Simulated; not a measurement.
**SiH3Br (SMILES [SiH3]Br): HSE06/def2-TZVP**

What is the energy change on altering one bond length of SiH3Br at HSE06/def2-TZVP? 

Program for the calculation: unnamed code.

54 further runs of the same task are left out: 1 that didn't finish, 53 set aside as unsound or not needed.

**Experimental background.**

All values here refer to gaseous SiH₃Br and are taken from reference compilations.

Microwave spectroscopy gives the Si–Br bond length. One compilation lists 2.210 Å [4]; another lists 2.209 Å [3], an old value that is labelled as an equilibrium length but is probably an effective one. An effective length includes zero-point motion and would normally exceed the minimum-energy distance by a few thousandths of an ångström, more than the difference between the two entries.

Four of the molecule's six fundamentals, all from vibrational spectroscopy, are given here. The two Si–H stretches nearly coincide, with the symmetric ν₁ (a₁) at 2200 cm⁻¹ and the degenerate ν₄ (e) at 2196 cm⁻¹ [2]. The symmetric SiH₃ deformation ν₂ (a₁) lies at 930 cm⁻¹, and the Si–Br stretch ν₃ (a₁) at 430 cm⁻¹ [2]. These are observed transitions, not harmonic frequencies. Anharmonicity matters most for the Si–H stretches, whose harmonic wavenumbers lie higher by roughly 80 cm⁻¹, far more than the separation of ν₁ and ν₄.

Gas-phase measurement of the electric dipole moment gives a total of 1.33 ± 0.03 D [1].

Photoelectron spectroscopy of the gas gives a Si 2p binding energy of 108.0 eV [5], quoted as one energy for the 2p level as a whole.

Sources

[1] a printed reference work, on gas-phase electric dipole moments of inorganic molecules
[2] a printed reference work, on vibrational frequencies of small polyatomic molecules
[3] a printed reference work, on microwave rotational spectra and molecular bond lengths
[4] a printed reference work, on gas-phase molecular structures of inorganic molecules
[5] a printed reference work, on core-level binding energies from photoelectron spectroscopy

The runs below aren't set against these values.

**1. The molecule**

SiH3Br has 5 atoms, charge 0, and is taken as a singlet. SMILES: `[SiH3]Br`. Geometry: relaxed at PBE0-D4/def2-TZVP.

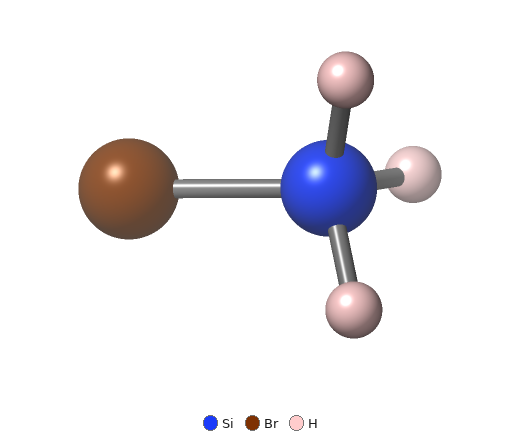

The structure, seen from a chosen angle (silicon blue, bromine brown, hydrogen pink).

**2. A single-point energy at HSE06/def2-TZVP**

in.yaml reads:

```yaml
crystal:
  periodic: [false, false, false]
  atoms:
    - {symbol: Si, position_ang: [-0.147420, 0.056100, -0.043220]}
    - {symbol: Br, position_ang: [1.853020, -0.705130, 0.543250]}
    - {symbol: H, position_ang: [-1.064550, -0.105170, 1.107850]}
    - {symbol: H, position_ang: [-0.625550, -0.731350, -1.202270]}
    - {symbol: H, position_ang: [-0.015510, 1.485560, -0.405610]}
basis:
  gaussian: {orbitals: def2-TZVP}
hamiltonian: {xc: hse06}
accuracy: high
output: {orbitals: {seedname: orbitals}}
```

Started as:

```bash
$ dft run in.yaml --threads 1 --pin off --max-ram 3480MiB --events-out events.jsonl --progress --plain --runs-dir runs
```

The log of the run:

```text
Warning: RAYON_NUM_THREADS=1 ignored (pool sized by the plan → 1); use --threads N
Functional definition: HSE06
  name "HSE06"
  parameter a = 0.25
  parameter omega = 0.11/bohr
  exchange = pbe_x - a*pbe_x_sr(omega) + a*exact_x_sr(omega)
  correlation = pbe_c
1659 factors; integrals over basis functions are off by at most 4.6e-9 eV
90 factors; integrals over basis functions are off by at most 1.3e-9 eV
mean field evaluation 1: about -77962.0732 eV, gradient 1.1e1 eV
mean field evaluation 2: about -77962.2903 eV, gradient 6.5e0 eV
mean field evaluation 4: about -77962.4265 eV, gradient 4.2e-1 eV
mean field evaluation 8: about -77962.5016 eV, gradient 2.2e-2 eV
mean field evaluation 16: about -77962.5016 eV, gradient 7.1e-7 eV
mean field -77962.50156234 eV, -2865.0690875346 hartree, gradient 6.6e-8 eV, S^2 0.000000; 0 other end points of the search recorded, 0 dependent functions left out
reference -77962.50156554 eV, -2865.0690876521 hartree; 26, 26 occupied and 77, 77 virtual orbitals, 1659 factors
Total energy: -77962.50156554 eV, -2865.0690876521 hartree
```

It took 6.9 s on 1 thread of Arm Neoverse V2, shared host; peak memory 0.31 GiB.

**3. The distorted shape**

job.yaml reads:

```yaml
crystal:
  periodic: [false, false, false]
  atoms:
    - symbol: Si
      position_ang: [-0.003994, 0.292314, 0.304465]
    - symbol: Br
      position_ang: [1.996446, -0.468916, 0.890935]
    - symbol: H
      position_ang: [-0.921124, 0.131044, 1.455535]
    - symbol: H
      position_ang: [-0.625550, -0.731350, -1.202270]
    - symbol: H
      position_ang: [0.127916, 1.721774, -0.057925]
basis:
  gaussian:
    orbitals: def2-TZVP
hamiltonian:
  xc: {name: HSE06}
accuracy: high
output: {orbitals: {seedname: orbitals}}
```

Started as:

```bash
$ dft run job.yaml --threads 1 --pin off --max-ram 3480MiB --events-out events.jsonl --progress --plain --runs-dir runs
```

The log of the run, shortened:

```text
Warning: RAYON_NUM_THREADS=1 ignored (pool sized by the plan → 1); use --threads N
[... 6 set-up lines as earlier in the session ...]
1651 factors; integrals over basis functions are off by at most 4.8e-9 eV
91 factors; integrals over basis functions are off by at most 1.2e-9 eV
mean field evaluation 1: about -77961.1633 eV, gradient 9.5e0 eV
mean field evaluation 2: about -77961.3488 eV, gradient 5.0e0 eV
mean field evaluation 4: about -77961.4295 eV, gradient 3.5e-1 eV
mean field evaluation 8: about -77961.4992 eV, gradient 5.6e-2 eV
mean field evaluation 16: about -77961.4992 eV, gradient 8.4e-6 eV
mean field -77961.49919861 eV, -2865.0322513466 hartree, gradient 2.8e-8 eV, S^2 0.000000; 0 other end points of the search recorded, 0 dependent functions left out
reference -77961.49920185 eV, -2865.0322514660 hartree; 26, 26 occupied and 77, 77 virtual orbitals, 1651 factors
Total energy: -77961.49920185 eV, -2865.0322514660 hartree
```

It took 7.2 s on 1 thread of Arm Neoverse V2, shared host; peak memory 0.31 GiB.

**4. Summary of results**

At HSE06/def2-TZVP:

| quantity | value |
| --- | --- |
| first shape: total energy | -2865.06909 Eh |
| first shape: HOMO energy | -8.08 eV |
| first shape: LUMO energy | -0.73 eV |
| first shape: HOMO–LUMO gap | 7.36 eV |
| distorted shape: total energy | -2865.03225 Eh |
| distorted shape: HOMO energy | -7.89 eV |
| distorted shape: LUMO energy | -1.12 eV |
| distorted shape: HOMO–LUMO gap | 6.77 eV |
| energy change with the Si1–H4 bond stretched from 1.481 to 1.925 Å | 1.002 eV |

With the Si1–H4 bond stretched from 1.481 to 1.925 Å the energy rises by 1.00 eV (23 kcal/mol). The first shape isn't relaxed at this level, so the change isn't measured from a minimum.
